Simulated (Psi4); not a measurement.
**HI (hydrogen iodide) at FNO-CCSD(T)/def2-TZVP (core potential, occ tolerance 1e-05, sweep point 5)**

What is the energy change on altering one bond length of HI (hydrogen iodide) at FNO-CCSD(T)/def2-TZVP (core potential, occ tolerance 1e-05, sweep point 5)? Input form: a Python script.

The results are computed with Psi4 1.11.

**What is known from experiment.**

Hydrogen iodide is a heteronuclear diatomic molecule, described here as a gas by values taken from reference works.

The equilibrium H–I distance from microwave spectroscopy is $1.6090$ Å [9]. Other compilations give $1.608$ Å for the vapour [8] and $1.61$ Å, the latter resting mainly on molecular spectroscopy [7].

Infrared spectroscopy of the vapour places the H–I stretch at $2230\ \mathrm{cm^{-1}}$ [8]. The harmonic stretching constant, from a compilation of 1950, is $2309.53\ \mathrm{cm^{-1}}$ [15]. These are different quantities: anharmonicity puts the observed transition about $80\ \mathrm{cm^{-1}}$ below the harmonic constant, and it is the latter that corresponds to a frequency obtained from the curvature of the potential at its minimum.

For dissociation into gaseous hydrogen and iodine atoms at $298$ K, compiled thermochemical data give $71.3\ \mathrm{kcal\,mol^{-1}}$ [1]. A bond enthalpy at the same temperature, compiled from spectroscopic or mass-spectrometric work, is $71.4 \pm 0.2\ \mathrm{kcal\,mol^{-1}}$ [2], and a further tabulated bond energy is $70.5\ \mathrm{kcal\,mol^{-1}}$ [3]. Relative to a static well depth computed without spin–orbit coupling, the dissociation enthalpy at $298$ K is lowered by roughly $7\ \mathrm{kcal\,mol^{-1}}$ through the spin–orbit stabilisation of the free iodine atom and by roughly $3\ \mathrm{kcal\,mol^{-1}}$ through zero-point motion, while thermal terms raise it by roughly $1\ \mathrm{kcal\,mol^{-1}}$.

The enthalpy of formation of the gas from the elements, with solid iodine as the reference state, is positive. Values at $298$ K are $25.94\ \mathrm{kJ\,mol^{-1}}$ [4] and $25.9\ \mathrm{kJ\,mol^{-1}}$ [5]; another compilation gives a standard value of $26.50 \pm 0.1\ \mathrm{kJ\,mol^{-1}}$ [6]. The difference of about $0.6\ \mathrm{kJ\,mol^{-1}}$ exceeds the uncertainty quoted with the last figure, which is the one to prefer; the two lower values are outdated.

The electric dipole moment is small, with listed magnitudes of $0.45$ D [10] and $0.44$ D [12]. A value in SI units, $1.47 \times 10^{-30}\ \mathrm{C\,m}$ [11], also corresponds to $0.44$ D.

The mean polarisability, expressed as a volume, is $5.45$ Å$^3$ in one compilation [11] and $5.40$ Å$^3$ in an older one [13]. Molar refraction gives $5.12$ Å$^3$ [14], an older value that is somewhat low.

In the deuterated molecule DI, the nuclear quadrupole coupling of $^{127}\mathrm{I}$ has an absolute value of $1823$ MHz [16].

Sources

[1] a printed reference work, on bond dissociation energies of gaseous molecules
[2] a printed reference work, on ionic radii and diatomic bond strengths tables
[3] a printed reference work, on bond properties of heteronuclear diatomic molecules
[4] a printed reference work, on standard thermodynamic data of elements and compounds
[5] a printed reference work, on standard enthalpies of formation of common compounds
[6] a printed reference work, on standard thermodynamic data of inorganic substances
[7] a printed reference work, on bond energies and bond lengths of simple molecules
[8] a printed reference work, on XH stretching frequencies of simple hydrides
[9] a printed reference work, on bond lengths and angles of gas-phase inorganic molecules
[10] a printed reference work, on molecular shape, bond polarity and dipole moments
[11] a printed reference work, on molecular dipole moments, polarizabilities and electron affinities
[12] a printed reference work, on bond lengths and dipole moments of small molecules
[13] a printed reference work, on heats of formation and intermolecular forces of molecules
[14] a printed reference work, on dipole moments and polarizabilities of small molecules
[15] a printed reference work, on vibrational spectra and constants of diatomic molecules
[16] a printed reference work, on nuclear quadrupole coupling in diatomic halides

The runs below aren't set against these values.

### 1 The structure to begin with

The species is HI (2 atoms), typed as a singlet with charge 0. As SMILES, `I`. The shape is that of a PBE0-D4/def2-TZVP optimisation.

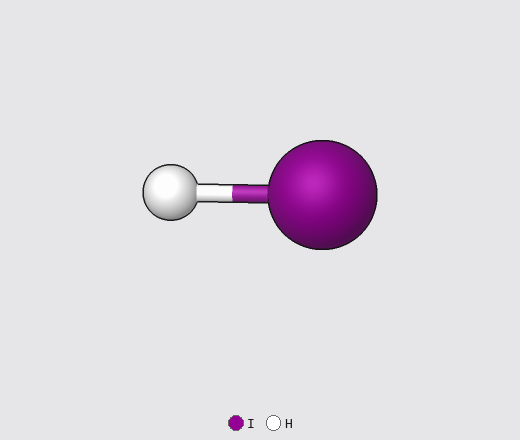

Viewed from a chosen angle; iodine purple, hydrogen white.

### 2 The energy at FNO-CCSD(T)/def2-TZVP (core potential, occ tolerance 1e-05, sweep point 5)

The input, calc.py:

```python
import psi4

psi4.set_memory('1600 MB')
psi4.set_num_threads(1)
psi4.set_output_file('output.dat', False)

molecule = psi4.geometry("""
0 1
I     -1.29238370     0.46449468    -0.65422318
H      1.29238370    -0.46449468     0.65422318
units bohr
symmetry c1
""")

psi4.set_options({
    'basis': 'def2-TZVP',
    'puream': True,
    'scf_type': 'pk',
    'num_frozen_docc': 4,
    'occ_tolerance': 1e-05,
})

energy_value = psi4.energy("fno-ccsd(t)", molecule=molecule)
print(f'fno-ccsd(t) energy: {energy_value:.10f} Eh')
```

Run with:

```console
$ python calc.py
```

output.dat:

```text
Psi4 1.11 release

   => Loading Basis Set <=

    Name: DEF2-TZVP
    Role: ORBITAL
    Keyword: BASIS

    !!!  WARNING: ECP capability is in beta. Please check occupations closely.  !!!

         ---------------------------------------------------------
                                   SCF
                              RHF Reference
                        1 Threads,   1525 MiB Core
         ---------------------------------------------------------

  ==> Geometry <==

    Molecular point group: c1
    Full point group: C_inf_v

    Geometry (in Bohr), charge = 0, multiplicity = 1:

[... 91 lines left out ...]
   @RHF iter   1:  -297.15542957972889   -2.97504e+00   9.09048e-03 ADIIS/DIIS
[... 6 lines left out ...]
   @RHF iter   8:  -297.24199992353334   -2.40442e-09   1.09921e-07 DIIS
[... 37 lines left out ...]
    One-Electron Energy =                -534.5001003761871061
[... 48 lines left out ...]
        *               Frozen Natural Orbitals               *
[... 81 lines left out ...]
        e_convergence:                  1.000e-06
[... 55 lines left out ...]
        SS MP2.5 correlation energy:          -0.168944027519
[... 8 lines left out ...]
        OS MP4(SDQ) correlation energy:       -0.323124220020
[... 7 lines left out ...]
      * CCSD total energy:                  -297.723416706867
[... 9 lines left out ...]
	total time  =          1 seconds =       0.02 minutes

        ==> Resort (ov|vv) integrals for low-memory (T) computation <==

        *******************************************************
        *                                                     *
        *                      CCSD(T)                        *
        *                                                     *
        *******************************************************

        Using low-memory algorithm.

        num_threads:                      1
        available memory:        1525.88 mb
        memory requirements:        2.03 mb

        Number of abc combinations: 9880

        Computing (T) correction...

        % complete  total time
              10.0         1 s
              20.0         1 s
              30.0         1 s
              40.0         1 s
              50.0         1 s
              60.0         1 s
              70.0         1 s
              80.0         2 s
              90.0         2 s

        (T) energy                            -0.009058476442

        CCSD(T) correlation energy            -0.490475259704
      * CCSD(T) total energy                -297.732475183309

	total time  =          2 seconds =       0.03 minutes
```

The script printed:

```text
fno-ccsd(t) energy: -297.7324751833 Eh
```

It took 7.5 s on 1 thread of AMD EPYC 7R43 (Zen 3), shared host; peak memory 0.26 GiB.

### 3 The distorted shape at the same level

The input, calc.py:

```python
import psi4

psi4.set_memory('1600 MB')
psi4.set_num_threads(1)
psi4.core.set_output_file('psi4.out', False)

mol = psi4.geometry("""
0 1
I     -1.80925781     0.65026421    -0.91587277
H      1.29238370    -0.46449468     0.65422318
units au
symmetry c1
""")

psi4.set_options({
    'reference': 'rhf',
    'puream': True,
    'scf_type': 'pk',
    'num_frozen_docc': 4,
    'occ_tolerance': 1e-05,
})

result = psi4.energy('fno-ccsd(t)/def2-TZVP', molecule=mol)
print(f'fno-ccsd(t)/def2-TZVP energy: {result:.10f} Eh')
```

Run with:

```console
$ python calc.py
```

psi4.out:

```text
=> Loading Basis Set <=

    Name: DEF2-TZVP
    Role: ORBITAL
    Keyword: BASIS

    !!!  WARNING: ECP capability is in beta. Please check occupations closely.  !!!

         ---------------------------------------------------------
                                   SCF
                              RHF Reference
                        1 Threads,   1525 MiB Core
         ---------------------------------------------------------

  ==> Geometry <==

    Molecular point group: c1
    Full point group: C_inf_v

    Geometry (in Bohr), charge = 0, multiplicity = 1:

[... 91 lines left out ...]
   @RHF iter   1:  -297.11237529328503   -3.05257e+00   9.41794e-03 DIIS/ADIIS
[... 6 lines left out ...]
   @RHF iter   8:  -297.21317899976287   -3.22592e-09   1.69925e-07 DIIS
[... 37 lines left out ...]
    One-Electron Energy =                -531.7552373681808149
[... 48 lines left out ...]
        *               Frozen Natural Orbitals               *
[... 81 lines left out ...]
        e_convergence:                  1.000e-06
[... 55 lines left out ...]
        SS MP2.5 correlation energy:          -0.167913976872
[... 8 lines left out ...]
        OS MP4(SDQ) correlation energy:       -0.327807776094
[... 7 lines left out ...]
      * CCSD total energy:                  -297.698581698467
[... 9 lines left out ...]
	total time  =          2 seconds =       0.03 minutes

        ==> Resort (ov|vv) integrals for low-memory (T) computation <==

        *******************************************************
        *                                                     *
        *                      CCSD(T)                        *
        *                                                     *
        *******************************************************

        Using low-memory algorithm.

        num_threads:                      1
        available memory:        1525.88 mb
        memory requirements:        2.03 mb

        Number of abc combinations: 9880

        Computing (T) correction...

        % complete  total time
              10.0         0 s
              20.0         0 s
              30.0         0 s
              40.0         0 s
              50.0         1 s
              60.0         1 s
              70.0         1 s
              80.0         1 s
              90.0         1 s

        (T) energy                            -0.010086711360

        CCSD(T) correlation energy            -0.495489409980
      * CCSD(T) total energy                -297.708668409827

	total time  =          1 seconds =       0.02 minutes
```

Standard output:

```text
fno-ccsd(t)/def2-TZVP energy: -297.7086684098 Eh
```

It took 7.5 s on 1 thread of AMD EPYC 7R43 (Zen 3), shared host; peak memory 0.26 GiB.

### 4 Results

Level: FNO-CCSD(T)/def2-TZVP (core potential, occ tolerance 1e-05, sweep point 5), 4 core orbitals frozen.

```
                                                         quantity          value
                                        first shape: total energy  -297.73248 Eh
                 first shape: HOMO energy (Hartree–Fock orbitals)      -10.52 eV
                 first shape: LUMO energy (Hartree–Fock orbitals)        3.17 eV
               first shape: HOMO–LUMO gap (Hartree–Fock orbitals)       13.69 eV
         first shape: correlation energy (4 core orbitals frozen)     -490.5 mEh
                                      first shape: (T) correction      -9.06 mEh
                                       first shape: T1 diagnostic          0.007
                                    distorted shape: total energy  -297.70867 Eh
             distorted shape: HOMO energy (Hartree–Fock orbitals)      -10.50 eV
             distorted shape: LUMO energy (Hartree–Fock orbitals)        1.13 eV
           distorted shape: HOMO–LUMO gap (Hartree–Fock orbitals)       11.63 eV
     distorted shape: correlation energy (4 core orbitals frozen)     -495.5 mEh
                                  distorted shape: (T) correction     -10.09 mEh
                                   distorted shape: T1 diagnostic          0.009
energy change with the I1–H2 bond stretched from 1.610 to 1.932 Å       0.648 eV
```

**Reading.** With the I1–H2 bond stretched from 1.610 to 1.932 Å the energy rises by 0.65 eV (14.9 kcal/mol). The first shape isn't relaxed at this level, so the change isn't measured from a minimum. The triples (first shape) make up 1.8 % of the correlation energy. The triples (distorted shape) make up 2.0 % of the correlation energy.
